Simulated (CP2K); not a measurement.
# PBE/DZVP-MOLOPT-SR-GTH (core potential) run of ICl (iodine monochloride)

Aim: the vertical ionisation energy of ICl (iodine monochloride) at PBE/DZVP-MOLOPT-SR-GTH (core potential), from 2 runs. 

The results are computed with CP2K 2026.2.

4 further runs of the same task are left out: 2 that didn't finish, 2 set aside as unsound or not needed.

**Experimental background.**

All values here are compiled ones from reference works and refer to the gas.

Thermochemistry gives a small positive enthalpy of formation from the elements. At 298 K it is 17.5 ± 0.1 kJ/mol [2], and another compilation has a standard value of 4.25 kcal/mol [1], about 18 kJ/mol. At 0 K the values are 19.1 ± 0.1 kJ/mol [2] and 4.574 ± 0.025 kcal/mol [3], which agree within their uncertainties. The reference state of iodine is the crystal, so a calculated formation enthalpy also needs the energy of solid iodine; the dissociation energy avoids this.

For dissociation into atoms, compiled thermochemical data give 49.6 kcal/mol at 298 K [4]. This is slightly low for that temperature, where the usual value is a little over 50 kcal/mol. Other compilations give an experimental bond energy of 50.5 kcal/mol [5] and a dissociation energy of 2.16 eV [6], about 50 kcal/mol. A static calculation without spin-orbit coupling overestimates the dissociation energy by roughly 0.35 eV, mostly because it misses the fine-structure lowering of the free iodine atom, and by a further 0.02 eV or so if zero-point energy is omitted.

Ionisation of the molecule requires 10.088 ± 0.01 eV [2].

For the bond length, a compilation based mainly on molecular spectroscopy gives 2.32 Å [7], and another gives 2.3207 Å [8].

Hyperfine structure in the microwave rotational spectrum gives a ³⁵Cl quadrupole coupling constant, eQq/h, of −82.5 MHz [10]; the same magnitude appears in a second compilation [9]. This is an older result, and later work gives about −86 MHz. For ¹²⁷I the compiled magnitude is 2944 MHz [9], also an old value, with later measurements slightly smaller.

Sources

[1] a printed reference work, on standard formation enthalpies of inorganic substances
[2] a printed reference work, on gas-phase ionization energies and ion thermochemistry of chlorine compounds
[3] a printed reference work, on enthalpies of formation of small gas molecules
[4] a printed reference work, on bond dissociation energies of gaseous molecules
[5] a printed reference work, on polar covalence and bond energies of gaseous halides
[6] a printed reference work, on electron affinities and diatomic molecule dissociation energies
[7] a printed reference work, on bond energies and bond lengths of simple molecules
[8] a printed reference work, on bond force constants and lengths of diatomic molecules
[9] a printed reference work, on nuclear quadrupole coupling in diatomic halides
[10] a printed reference work, on nuclear quadrupole coupling constants and chemical bonding

The runs below aren't set against these values.

## (1) The structure to begin with

ICl: 2 atoms, total charge 0, spin state singlet. SMILES: `ClI`. The shape is that of a PBE0-D4/def2-TZVP optimisation.

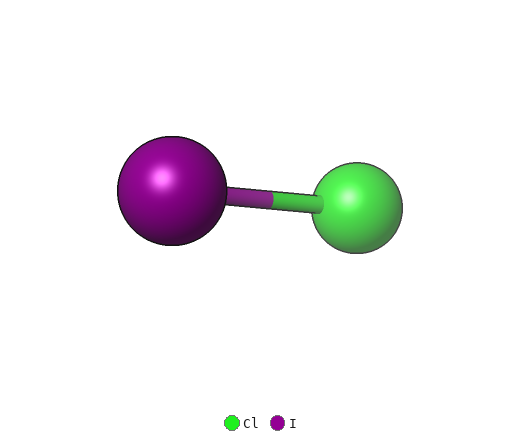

Viewed from a chosen angle; chlorine green, iodine purple.

## (2) The energy at PBE/DZVP-MOLOPT-SR-GTH (core potential)

Contents of molecule.xyz:

```xyz
2

Cl     0.000000     0.000000    -0.002580
I      0.000000     0.000000     2.309100
```

Contents of qs.inp:

```
&FORCE_EVAL
   METHOD QS
   &DFT
      BASIS_SET_FILE_NAME BASIS_MOLOPT
      POTENTIAL_FILE_NAME GTH_POTENTIALS
      CHARGE 0
      MULTIPLICITY 1
      &QS
         METHOD GPW
         EPS_DEFAULT 1.0E-10
      &END QS
      &MGRID
         CUTOFF 400
         REL_CUTOFF 50
         NGRIDS 4
      &END MGRID
      &POISSON
         PERIODIC NONE
         POISSON_SOLVER MULTIPOLE
      &END POISSON
      &SCF
         SCF_GUESS ATOMIC
         EPS_SCF 1.0E-06
         MAX_SCF 80
         ADDED_MOS 10
         &DIAGONALIZATION
            ALGORITHM STANDARD
         &END DIAGONALIZATION
         &MIXING
            METHOD PULAY_MIXING
            ALPHA 0.4
            NBUFFER 4
         &END MIXING
      &END SCF
      &XC
         &XC_FUNCTIONAL PBE
         &END XC_FUNCTIONAL
      &END XC
      &PRINT
         &MOMENTS
            PERIODIC F
            REFERENCE COM
            MAX_MOMENT 1
         &END MOMENTS
         &MO ON
            ENERGIES T
            OCCUPATION_NUMBERS T
            NDIGITS 6
            &EACH
               QS_SCF 0
            &END EACH
            ADD_LAST NUMERIC
         &END MO
         &HIRSHFELD OFF
         &END HIRSHFELD
      &END PRINT
   &END DFT
   &SUBSYS
      &CELL
         ABC [angstrom] 7 7 9.3
         PERIODIC NONE
      &END CELL
      &TOPOLOGY
         COORD_FILE_NAME molecule.xyz
         COORD_FILE_FORMAT XYZ
         &CENTER_COORDINATES
         &END CENTER_COORDINATES
      &END TOPOLOGY
      &KIND Cl
         BASIS_SET DZVP-MOLOPT-SR-GTH-q7
         POTENTIAL GTH-PBE-q7
      &END KIND
      &KIND I
         BASIS_SET DZVP-MOLOPT-SR-GTH-q7
         POTENTIAL GTH-PBE-q7
      &END KIND
   &END SUBSYS
&END FORCE_EVAL

&GLOBAL
   PROJECT qs
   RUN_TYPE ENERGY
   PRINT_LEVEL MEDIUM
&END GLOBAL
```

The run is started by

```sh
$ OMP_NUM_THREADS=1 cp2k.psmp -i qs.inp > qs.out 2>&1
```

What it wrote:

```text
CP2K| version string:                                       CP2K version 2026.2
[...]
 GLOBAL| Method name                                                        CP2K
[...]
 GLOBAL| Run type                                                         ENERGY
[...]
 DFT| Spin restricted Kohn-Sham (RKS) calculation                            RKS
 DFT| Multiplicity                                                             1
[...]
 DFT| Charge                                                                   0
[...]
 FUNCTIONAL| PBE:
 QS| Method:                                                                 GPW
[...]
 QS| Density cutoff [a.u.]:                                                200.0
[...]
 QS| Relative density cutoff [a.u.]:                                        25.0
[...]
                             - Atoms:                                          2
[...]
                             - Spherical basis functions:                     26
[...]
 Number of electrons:                                                         14
[...]
     1 NoMix/Diag. 0.40E+00    0.5     0.99669587       -26.4797577184 -2.65E+01
[...]
    17 Pulay/Diag. 0.40E+00    0.6     0.00000022       -26.4219497567  1.34E-06
  *** SCF run converged in    17 steps ***
[...]
  Overlap energy of the core charge distribution:               0.00000000346661
  Self energy of the core charge distribution:                -58.39706207758027
  Core Hamiltonian energy:                                     12.69410286333190
  Hartree energy:                                              24.42135494445243
  Exchange-correlation energy:                                 -5.14034549038540
  Total energy:                                               -26.42194975671472
[...]
                     Mulliken Population Analysis
 #  Atom  Element  Kind  Atomic population                           Net charge
       1     Cl       1          7.132051                             -0.132051
       2     I        2          6.867949                              0.132051
 # Total charge                             14.000000                  0.000000
[...]
  Dipole moment [Debye]
    X=  0.6342346E-11 Y=  0.6343257E-11 Z=  0.1136800E+01  Total=      1.1368000
 ENERGY| Total FORCE_EVAL ( QS ) energy [hartree]            -26.421949756714724
[...]
```

Run time: 10 s. Hardware: 1 thread of Arm Neoverse V2, shared host; peak memory 0.62 GiB.

## (3) The doublet cation at the same level

Contents of mol.inp:

```
&GLOBAL
   PROJECT_NAME mol
   RUN_TYPE ENERGY
   PRINT_LEVEL MEDIUM
&END GLOBAL

&FORCE_EVAL
   METHOD Quickstep
   &DFT
      BASIS_SET_FILE_NAME BASIS_MOLOPT
      POTENTIAL_FILE_NAME GTH_POTENTIALS
      CHARGE 1
      MULTIPLICITY 2
      UKS T
      &QS
         METHOD GPW
         EPS_DEFAULT 1.0E-10
      &END QS
      &MGRID
         CUTOFF 400
         REL_CUTOFF 50
         NGRIDS 4
      &END MGRID
      &POISSON
         PERIODIC NONE
         POISSON_SOLVER MULTIPOLE
      &END POISSON
      &SCF
         SCF_GUESS ATOMIC
         EPS_SCF 1.0E-06
         MAX_SCF 40
         &OT ON
            MINIMIZER CG
            PRECONDITIONER FULL_SINGLE_INVERSE
            LINESEARCH 3PNT
         &END OT
         &OUTER_SCF
            EPS_SCF 1.0E-06
            MAX_SCF 10
         &END OUTER_SCF
      &END SCF
      &XC
         &XC_FUNCTIONAL PBE
         &END XC_FUNCTIONAL
      &END XC
      &PRINT
         &MOMENTS
            PERIODIC F
            REFERENCE COM
            MAX_MOMENT 1
         &END MOMENTS
         &MO_CUBES
            NLUMO 1
            NHOMO -1
            WRITE_CUBE F
         &END MO_CUBES
         &HIRSHFELD OFF
         &END HIRSHFELD
      &END PRINT
   &END DFT
   &SUBSYS
      &CELL
         ABC [angstrom] 7 7 9.3
         PERIODIC NONE
      &END CELL
      &COORD
         Cl     0.000000     0.000000    -0.002580
         I      0.000000     0.000000     2.309100
      &END COORD
      &TOPOLOGY
         &CENTER_COORDINATES
         &END CENTER_COORDINATES
      &END TOPOLOGY
      &KIND Cl
         BASIS_SET DZVP-MOLOPT-SR-GTH-q7
         POTENTIAL GTH-PBE-q7
      &END KIND
      &KIND I
         BASIS_SET DZVP-MOLOPT-SR-GTH-q7
         POTENTIAL GTH-PBE-q7
      &END KIND
   &END SUBSYS
&END FORCE_EVAL
```

The run is started by

```sh
$ OMP_NUM_THREADS=1 cp2k.psmp -i mol.inp -o mol.out
```

What it wrote:

```text
CP2K| version string:                                       CP2K version 2026.2
[...]
 GLOBAL| Method name                                                        CP2K
[...]
 GLOBAL| Run type                                                         ENERGY
[...]
 DFT| Spin unrestricted (spin-polarized) Kohn-Sham calculation               UKS
 DFT| Multiplicity                                                             2
[...]
 DFT| Charge                                                                   1
[...]
 FUNCTIONAL| PBE:
 QS| Method:                                                                 GPW
[...]
 QS| Density cutoff [a.u.]:                                                200.0
[...]
 QS| Relative density cutoff [a.u.]:                                        25.0
[...]
                             - Atoms:                                          2
[...]
                             - Spherical basis functions:                     26
[...]
 Number of electrons:                                                          7
[...]
     1 OT CG       0.64E-01    0.9     0.11503044       -25.3438070933 -2.53E+01
[...]
    26 OT CG       0.11E+00    0.9     0.00000075       -26.0608763997 -3.89E-11
  *** SCF run converged in    26 steps ***
[...]
  Overlap energy of the core charge distribution:               0.00000000346661
  Self energy of the core charge distribution:                -58.39706207758027
  Core Hamiltonian energy:                                     12.29250634300942
  Hartree energy:                                              24.86607737990713
  Exchange-correlation energy:                                 -4.82239804853889
  Total energy:                                               -26.06087639973599
[...]
                     Mulliken Population Analysis
 #  Atom  Element  Kind  Atomic population (alpha,beta) Net charge  Spin moment
       1     Cl       1         3.537145     3.235242     0.227613     0.301903
       2     I        2         3.462855     2.764758     0.772387     0.698097
 # Total charge and spin        7.000000     6.000000     1.000000     1.000000
[...]
  Dipole moment [Debye]
    X= -0.2725107E-05 Y=  0.2186048E-06 Z= -0.4592124E-01  Total=      0.0459212
[...]
 HOMO - LUMO gap [eV] :    0.019816
 ENERGY| Total FORCE_EVAL ( QS ) energy [hartree]            -26.060876399735992
[...]
```

Run time: 2.2 min. Hardware: 1 thread of Arm Neoverse V2, shared host; peak memory 0.58 GiB.

## (4) Results

At PBE/DZVP-MOLOPT-SR-GTH (core potential):

| quantity | value |
| --- | --- |
| singlet ICl: total energy | -26.42195 Eh |
| singlet ICl: dipole moment | 1.14 D |
| singlet ICl: HOMO energy | -6.30 eV |
| singlet ICl: LUMO energy | -4.15 eV |
| singlet ICl: HOMO–LUMO gap | 2.15 eV |
| doublet cation: total energy | -26.06088 Eh |
| doublet cation: HOMO energy (highest over α and β) | -13.36 eV |
| doublet cation: LUMO energy (lowest over α and β) | -13.34 eV |
| doublet cation: ⟨S²⟩ | 0.751 |
| vertical ionisation energy (to the doublet cation) | 9.825 eV |

What this shows: Removing an electron at fixed nuclei costs 9.83 eV (948 kJ/mol). −ε(HOMO) before ionisation, 6.30 eV, is 3.52 eV below this ionisation energy.
